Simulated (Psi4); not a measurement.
# SiF2 (SMILES F[Si]F): B2PLYP/def2-TZVP (density fitting for correlation)

What is the vertical singlet–triplet gap of SiF2 at B2PLYP/def2-TZVP (density fitting for correlation)? 

Program for the calculation: Psi4 1.11.

**Experimental background.**

The species is the free difluorosilylene molecule, with a singlet ground state, X ¹A₁. All values are taken from reference works.

Geometry offers the most direct comparison. Microwave spectroscopy gives an equilibrium Si–F distance of 1.590 Å and an equilibrium F–Si–F angle of 100.8° [5], which correspond to the minimum of a calculated potential surface. The effective r₀ angle is 101.0° [4]. The rotational constants A₀ = 1.021, B₀ = 0.294 and C₀ = 0.228 cm⁻¹ [4] belong to the ground vibrational level, so constants computed from a static geometry differ from them by vibrational averaging.

For the gas, the symmetric stretch is given as 853 cm⁻¹ and the bend as 344 cm⁻¹ [3]. A second compilation puts the bend at 345 cm⁻¹, listed with matrix data but possibly from gas-phase work, and the symmetric and antisymmetric stretches of the matrix-isolated molecule at 851.5 and 864.6 cm⁻¹ [2]. These are observed fundamentals. Harmonic frequencies should lie above them, by roughly 10 cm⁻¹ for the stretches and less for the bend. The matrix values also contain a shift due to the host, which a calculation on the free molecule leaves out.

The electric dipole moment of the singlet is 1.23 ± 0.02 D [1].

Two excited states have r₀ structures from electronic spectroscopy. The triplet ³B₁ has a bond length of 1.586 Å and an angle of 113.1°, and the singlet ¹B₁ has 1.601 Å and 115.9° [3]. The origin T₀₀ of the triplet lies 26319.478 cm⁻¹ above the ground state [3]. It connects the lowest vibrational levels of the two states, so its counterpart is the adiabatic energy difference corrected for the change in zero-point energy, not the vertical excitation energy. The singlet A ¹B₁ is excited from the ground state at 225 nm in laser-induced fluorescence on fluorine-containing plasmas [6]. That wavelength marks a vibronic transition and is likewise no measure of the vertical energy.

The enthalpy of formation is much less settled. The values for the gas are −638 ± 6 kJ/mol at 298 K [9], −619 ± 17 kJ/mol from tensimetric work [7], −587.85 kJ/mol [8] and −582 kJ/mol from transpiration measurements [7]. The first two agree within their uncertainties. The last two are older values and carry less weight. With 56 kJ/mol between the extremes, the set can expose a gross error in a computed enthalpy but cannot rank good methods.

The first ionisation energy of 11.29 ± 0.1 eV, from retarding-potential-difference electron impact [10], is an old threshold. Later values are lower, near 10.8 eV, and it is a poor target for calculation.

Sources

[1] a printed reference work, on gas-phase electric dipole moments of inorganic molecules
[2] a printed reference work, on vibrational frequencies of triatomic metal halides
[3] a printed reference work, on spectroscopy of triatomic heavy carbene analogs
[4] a printed reference work, on rotational constants and geometry of small molecules
[5] a printed reference work, on gas-phase molecular structures of inorganic molecules
[6] a printed reference work, on laser-induced fluorescence detection of plasma species
[7] a printed reference work, on structures and heats of formation of silylenes
[8] a printed reference work, on thermochemical and exergy tables of inorganic chemicals
[9] a printed reference work, on enthalpies of formation of free radicals
[10] a printed reference work, on ionization and appearance potentials of silicon compounds

The runs below aren't set against these values.

### Step 1. The system as given

SiF2: 3 atoms, total charge 0, spin state singlet. As SMILES, `F[Si]F`. The shape is that of a PBE0-D4/def2-TZVP optimisation.

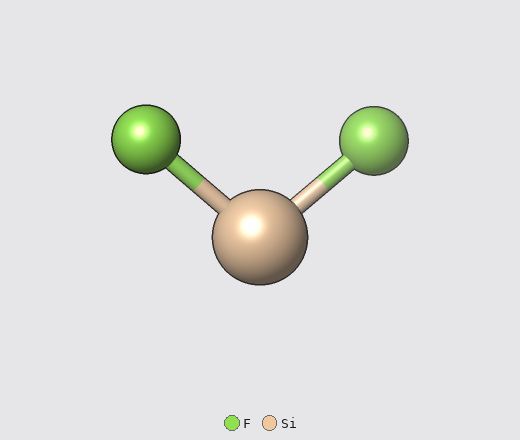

The structure, seen from a chosen angle (fluorine green, silicon light orange).

### Step 2. The energy at B2PLYP/def2-TZVP (density fitting for correlation)

Contents of run.py:

```python
import psi4

psi4.set_memory(1600000000)
psi4.set_num_threads(1)
psi4.set_output_file('output.dat', False)

mol = psi4.geometry("""
F      0.166300     1.246800     0.229400
Si    -0.594900    -0.046400    -0.330100
F      0.428600    -1.200400     0.100700
units angstrom
symmetry c1
no_reorient
no_com
""")

psi4.set_options({
    'basis': 'def2-TZVP',
    'puream': True,
    'e_convergence': 1e-09,
    'd_convergence': 1e-08,
    'scf_type': 'pk',
    'dft_radial_points': 99,
    'dft_spherical_points': 590,
    'num_frozen_docc': 7,
})

e_tot, wfn = psi4.energy("B2PLYP", return_wfn=True)
print(f'total energy {e_tot:.8f} hartree = {e_tot * 27.211386:.5f} eV')
```

The run is started by

```bash
$ python run.py
```

output.dat:

```text
[...]
  Running in c1 symmetry.
[...]
  Nuclear repulsion =  100.658413605206448
[...]
  Multiplicity = 1
[...]
  Nalpha       = 16
  Nbeta        = 16
[...]
    Number of basis functions: 99
[...]
   @RKS iter   1:  -488.88402178969255   -6.37092e-01   5.40500e-03 DIIS/ADIIS
[...]
   @RKS iter  10:  -488.96555418021256   -1.59162e-12   8.24370e-09 DIIS
[...]
    Orbital Energies [Eh]
    ---------------------
    Doubly Occupied:
       1A    -67.311086     2A    -25.365538     3A    -25.365530
       4A     -5.700766     5A     -3.954552     6A     -3.953252
       7A     -3.950392     8A     -1.381121     9A     -1.359224
      10A     -0.664415    11A     -0.597141    12A     -0.569723
      13A     -0.562223    14A     -0.533316    15A     -0.518800
      16A     -0.343586
[...]
  @RKS Final Energy:  -488.96555418021256
   => Energetics <=
    Nuclear Repulsion Energy =            100.6584136052064480
    One-Electron Energy =                -880.6292577107598163
    Two-Electron Energy =                 311.0364682560855840
    DFT Exchange-Correlation Energy =     -20.0311783307447264
    Empirical Dispersion Energy =           0.0000000000000000
    VV10 Nonlocal Energy =                  0.0000000000000000
    Total Energy =                       -488.9655541802125640
[...]
 Multipole Moments:
 ------------------------------------------------------------------------------------
     Multipole            Electronic (a.u.)      Nuclear  (a.u.)        Total (a.u.)
 ------------------------------------------------------------------------------------
 L = 1.  Multiply by 2.5417464519 to convert [e a0] to [Debye]
 Dipole X            :          5.1994759           -5.6209904           -0.4215145
 Dipole Y            :          0.4055531           -0.4384165           -0.0328634
 Dipole Z            :          2.8851031           -3.1189930           -0.2338898
 Magnitude           :                                                    0.4831759
[...]
```

The script printed:

```text
total energy -489.15762574 hartree = -13310.65697 eV
```

It took 6 s on 1 thread of Intel Xeon 6975P-C (Granite Rapids), shared host; peak memory 0.77 GiB.

### Step 3. The triplet

Contents of input.json:

```json
{
  "schema_name": "qcschema_input",
  "schema_version": 1,
  "molecule": {
    "schema_name": "qcschema_molecule",
    "schema_version": 2,
    "symbols": ["F", "Si", "F"],
    "geometry": [0.31426145, 2.35611053, 0.43350317, -1.12419807, -0.08768329, -0.62379859, 0.80993662, -2.26842724, 0.19029542],
    "molecular_charge": 0,
    "molecular_multiplicity": 3,
    "fix_symmetry": "c1",
    "fix_com": true,
    "fix_orientation": true
  },
  "driver": "energy",
  "model": {
    "method": "b2plyp",
    "basis": "def2-TZVP"
  },
  "keywords": {
    "reference": "uks",
    "puream": true,
    "e_convergence": 1e-09,
    "d_convergence": 1e-08,
    "scf_type": "pk",
    "dft_radial_points": 99,
    "dft_spherical_points": 590,
    "num_frozen_docc": 7,
    "maxiter": 200
  }
}
```

The run is started by

```bash
$ psi4 --qcschema input.json -n 1 --memory 1600MB
```

stdout:

```text
[...]
  Running in c1 symmetry.
[...]
  Nuclear repulsion =  100.658413757844158
[...]
  Multiplicity = 3
[...]
  Nalpha       = 17
  Nbeta        = 15
[...]
    Number of basis functions: 99
[...]
   @UKS iter   1:  -488.76368738258657   -5.16758e-01   5.36343e-03 DIIS/ADIIS
[...]
   @UKS iter  12:  -488.85452720208224   -1.42109e-12   2.88115e-09 DIIS
[...]
   @S^2 Observed:                2.002288774E+00
[...]
    Orbital Energies [Eh]
    ---------------------
    Alpha Occupied:
       1A    -67.335431     2A    -25.373345     3A    -25.373339
       4A     -5.726614     5A     -3.984172     6A     -3.981487
       7A     -3.978503     8A     -1.390410     9A     -1.368980
      10A     -0.681303    11A     -0.607515    12A     -0.579094
      13A     -0.577771    14A     -0.548989    15A     -0.524378
      16A     -0.428059    17A     -0.232310
    Alpha Virtual:
      18A      0.026118    19A      0.060630    20A      0.186024
      21A      0.199309    22A      0.241669    23A      0.242362
      24A      0.286917    25A      0.297903    26A      0.379614
[...]
  @UKS Final Energy:  -488.85452720208224
   => Energetics <=
    Nuclear Repulsion Energy =            100.6584137578441585
    One-Electron Energy =                -880.1927276513114293
    Two-Electron Energy =                 310.7110532923721280
    DFT Exchange-Correlation Energy =     -20.0312666009871059
    Empirical Dispersion Energy =           0.0000000000000000
    VV10 Nonlocal Energy =                  0.0000000000000000
    Total Energy =                       -488.8545272020822381
[...]
 Multipole Moments:
 ------------------------------------------------------------------------------------
     Multipole            Electronic (a.u.)      Nuclear  (a.u.)        Total (a.u.)
 ------------------------------------------------------------------------------------
 L = 1.  Multiply by 2.5417464519 to convert [e a0] to [Debye]
 Dipole X            :          4.8976340           -5.6209903           -0.7233564
 Dipole Y            :          0.3820074           -0.4384165           -0.0564090
 Dipole Z            :          2.7176158           -3.1189930           -0.4013772
 Magnitude           :                                                    0.8291743
[...]
```

The result, in JSON:

```text
{
 "driver": "energy",
 "model": {
  "method": "b2plyp",
  "basis": "def2-TZVP"
 },
 "success": true,
 "return_result": -489.03694986920357,
 "properties": {
  "calcinfo_nbasis": 99,
  "calcinfo_nmo": 99,
  "calcinfo_nalpha": 17,
  "calcinfo_nbeta": 15,
  "calcinfo_natom": 3,
  "nuclear_repulsion_energy": 100.65841375784416,
  "return_energy": -489.03694986920357,
  "scf_one_electron_energy": -880.1927276513114,
  "scf_two_electron_energy": 310.7110532923721,
  "scf_xc_energy": -20.031266600987106,
  "scf_dipole_moment": [-0.7233563646808614, -0.05640901744030441, -0.4013771506850299],
  "scf_total_energy": -488.85452720208224,
  "scf_iterations": 12
 }
}
```

Wall time 9 s (1 thread of Intel Xeon 6975P-C (Granite Rapids), shared host); peak memory 0.79 GiB.

### Step 4. Summary of results

At B2PLYP/def2-TZVP (density fitting for correlation), 7 core orbitals frozen:

```
                                                         quantity          value
                                            singlet: total energy  -489.15763 Eh
                       singlet: HOMO energy (SCF part's orbitals)       -9.35 eV
                       singlet: LUMO energy (SCF part's orbitals)       -0.95 eV
                     singlet: HOMO–LUMO gap (SCF part's orbitals)        8.40 eV
                                            triplet: total energy  -489.03695 Eh
triplet: HOMO energy (SCF part's orbitals) (highest over α and β)       -6.32 eV
 triplet: LUMO energy (SCF part's orbitals) (lowest over α and β)       -3.83 eV
                                                    triplet: ⟨S²⟩          2.002
                 vertical energy of the triplet above the singlet       3.284 eV
```

**Reading.** At this shape the triplet lies 3.28 eV (317 kJ/mol) above the singlet.
